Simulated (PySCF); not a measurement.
# NaF (SMILES [F][Na]): levels of theory compared

We compute a comparison of 6 runs (HF/STO-3G, HF/3-21G, PBE0/def2-SVP, B3LYP/6-31G*, BLYP/6-31+G*, TPSSh/aug-cc-pVDZ) of NaF. 

The results are computed with PySCF 2.14.0.

**Experimental background.**

All values here are compiled ones from reference works and refer to the gas-phase monomer, not to the rock-salt crystal, where the Na–F distance is much longer, nor to the dimer Na₂F₂, which is also present in the vapour. They serve as general benchmarks rather than fine tests.

Structural measurements give the equilibrium Na–F distance, listed as 192.6 pm [2] and as 1.93 Å [1]; the second agrees with the first after rounding.

Vibrational spectroscopy gives a harmonic stretching wavenumber of 536 cm⁻¹ for the gas-phase molecule [7]. Another compilation has 536.1 cm⁻¹ and calls it the fundamental [2], but this too is most probably the harmonic constant. The distinction matters for a calculation, because anharmonicity places the fundamental of NaF below its harmonic wavenumber by roughly 7 cm⁻¹, far more than the last digit quoted.

Electrical measurements give the dipole moment, which is large, as expected for a strongly ionic molecule. The compiled magnitudes are 8.12 D [1] and 8.16 D [6], with a further entry of 27.22 × 10⁻³⁰ C m [2], which is equivalent to the higher of the two. The difference of 0.04 D, or about half a per cent, is probably not scatter: the lower value appears to refer to the equilibrium distance and the higher to the vibrational ground state.

Thermochemical data give the enthalpy of formation of the gas from the elements as −69.2 kcal/mol at 298.15 K [8]; this is an old compiled value. For the energy needed to break the bond, the tabulated figures are 113.9 kcal/mol [4], 114.5 kcal/mol [5] and 115 kcal/mol [3]. These three span 1.1 kcal/mol, or about one per cent of the bond energy.

Sources

[1] a printed reference work, on thermodynamic properties and molecular dipole moments tables
[2] a printed reference work, on ionic bonding in gas-phase alkali halide molecules
[3] a printed reference work, on lone pairs, electronegativity and diatomic bond energies
[4] a printed reference work, on bonding in heteronuclear diatomic molecules
[5] a printed reference work, on polar covalence and bond energies of gaseous halides
[6] a printed reference work, on bond lengths and dipole moments of small molecules
[7] a printed reference work, on vibrational frequencies versus valence and coordination number
[8] a printed reference work, on thermodynamic tables of gaseous halides and elements

The runs below aren't set against these values.

## Step 1: Starting point

The species is NaF (2 atoms), meant as a singlet with charge 0. SMILES: `[F][Na]`. The shape is that of a PBE0-D4/def2-TZVP optimisation.

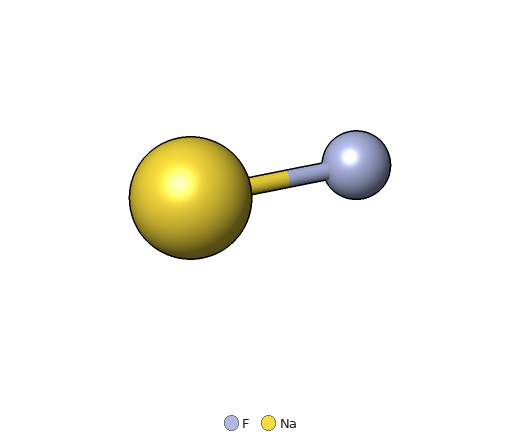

Viewed from a chosen angle; fluorine light blue, sodium yellow.

## Step 2: Energy and forces at HF/STO-3G (run 1)

calc.py

```python
import pyscf.grad
from pyscf import gto

mol = gto.M(
    atom='F -0.804100 0.240100 -0.422400; Na 0.833600 -0.300300 0.426500',
    basis='sto-3g',
    max_memory=1860,
    charge=0,
    spin=0,
    verbose=4,
)

hf = mol.RHF()
hf.conv_tol = 1e-10
hf.kernel()
if not hf.converged:
    hf = hf.newton().run(hf.mo_coeff, hf.mo_occ)

e_tot = hf.e_tot
print(f'total energy: {e_tot:.8f} hartree')
grad = hf.Gradients().kernel()
dip = hf.dip_moment()
pop, q = hf.mulliken_pop()
```

Run with:

```
$ OMP_NUM_THREADS=1 python calc.py
```

Output:

```text
PySCF version 2.14.0

[... 54 lines left out ...]
converged SCF energy = -257.817299181904
total energy: -257.81729918 hartree
[... 8 lines left out ...]
Dipole moment(X, Y, Z, Debye):  5.85055, -1.93054,  3.03263
[... 17 lines left out ...]
charge of    1Na =      0.59639
```

Run time: 1.7 s. Hardware: 1 thread of Intel Xeon at 2.70GHz, shared host; peak memory 0.12 GiB.

## Step 3: Energy and gradient at HF/3-21G (run 2)

input.py

```python
# [F][Na]
from pyscf import gto

mol = gto.M(
    atom='F -0.804100 0.240100 -0.422400; Na 0.833600 -0.300300 0.426500',
    spin=0,
    charge=0,
    verbose=4,
    basis='3-21g',
    max_memory=1860,
)

myscf = mol.RHF()
myscf.conv_tol = 1e-10
myscf.kernel()
if not myscf.converged:
    myscf = myscf.newton().run(myscf.mo_coeff, myscf.mo_occ)

e_final = myscf.e_tot
print('Final energy', e_final)
grad = myscf.nuc_grad_method().kernel()
dip = myscf.dip_moment()
pop, q = myscf.mulliken_pop()
```

Run with:

```
$ OMP_NUM_THREADS=1 python input.py
```

Output:

```text
PySCF version 2.14.0

[... 54 lines left out ...]
converged SCF energy = -259.764783820414
Final energy -259.76478382041375
[... 8 lines left out ...]
Dipole moment(X, Y, Z, Debye):  6.60864, -2.18068,  3.42558
[... 25 lines left out ...]
charge of    1Na =      0.69287
```

Run time: 1.6 s. Hardware: 1 thread of Intel Xeon at 2.70GHz, shared host; peak memory 0.12 GiB.

Runs 3 to 5 aren't shown in full; the table further down has their settings and results.

## Step 4: Energy and forces at TPSSh/aug-cc-pVDZ (run 6)

run.py

```python
from pyscf import gto, dft

mol = gto.Mole()
mol.atom = 'F -0.804100 0.240100 -0.422400; Na 0.833600 -0.300300 0.426500'
mol.max_memory = 1860
mol.basis = 'aug-cc-pvdz'
mol.spin = 0
mol.verbose = 4
mol.build()

myscf = dft.RKS(mol, xc='tpssh')
myscf.conv_tol = 1e-10
myscf.grids.level = 5
myscf.kernel()
if not myscf.converged:
    myscf = myscf.newton().run(myscf.mo_coeff, myscf.mo_occ)

e_tot = myscf.e_tot
print('E(%s) = %.9f' % ('TPSSH', e_tot))
grad = myscf.nuc_grad_method().kernel()
myscf.analyze()
```

Run with:

```
$ OMP_NUM_THREADS=1 python run.py
```

Output:

```text
PySCF version 2.14.0

[... 84 lines left out ...]
DFT Exchange-Correlation Energy =      -25.002888673419609
[... 11 lines left out ...]
MO #10  energy= -0.209771024484981 occ= 2
[... 9 lines left out ...]
MO #20  energy= 0.0954228612006956 occ= 0
[... 9 lines left out ...]
MO #30  energy= 0.311696350217722  occ= 0
[... 9 lines left out ...]
MO #40  energy= 1.31615862844577   occ= 0
[... 9 lines left out ...]
MO #50  energy= 4.6412553108755    occ= 0
[... 55 lines left out ...]
Dipole moment(X, Y, Z, Debye):  6.91369, -2.28135,  3.58368
```

It took 15 s on 1 thread of Intel Xeon at 2.70GHz, shared host; peak memory 0.51 GiB.

## Step 5: All runs side by side

| run | level | integration grid | energy (Eh) | dipole moment (D) | HOMO energy (eV) | LUMO energy (eV) | wall time |
| --- | --- | --- | --- | --- | --- | --- | --- |
| 1 | HF/STO-3G | – | -257.817299 | 6.87 | -2.73 | 12.09 | 1.7 s |
| 2 | HF/3-21G | – | -259.764784 | 7.76 | -9.79 | -0.19 | 1.6 s |
| 3 | PBE0/def2-SVP | 5 | -261.826946 | 7.41 | -6.17 | -1.43 | 3.6 s |
| 4 | B3LYP/6-31G* (spherical functions) | 5 | -262.156248 | 7.04 | -5.77 | -1.81 | 9 s |
| 5 | BLYP/6-31+G* (spherical functions) | 5 | -262.167649 | 7.87 | -5.06 | -2.21 | 8.4 s |
| 6 | TPSSh/aug-cc-pVDZ | 5 | -262.191635 | 8.11 | -5.71 | -1.72 | 15 s |

## Step 6: Results

```
                       quantity          value
            run 6: total energy  -262.19164 Eh
           run 6: dipole moment         8.11 D
             run 6: HOMO energy       -5.71 eV
             run 6: LUMO energy       -1.72 eV
           run 6: HOMO–LUMO gap        3.99 eV
run 6: largest force on an atom     0.273 eV/Å
```

The dipole moment (its size) runs from 6.87 D (HF/STO-3G) to 8.11 D (TPSSh/aug-cc-pVDZ). The two ends differ in method and basis. The HOMO–LUMO gap runs from 2.85 eV (BLYP/6-31+G*) to 14.81 eV (HF/STO-3G). Totals of different functionals can't be ranked against each other. In run 1 the basis is minimal, so the values are rough. All runs together took 40 s, the longest 15 s.
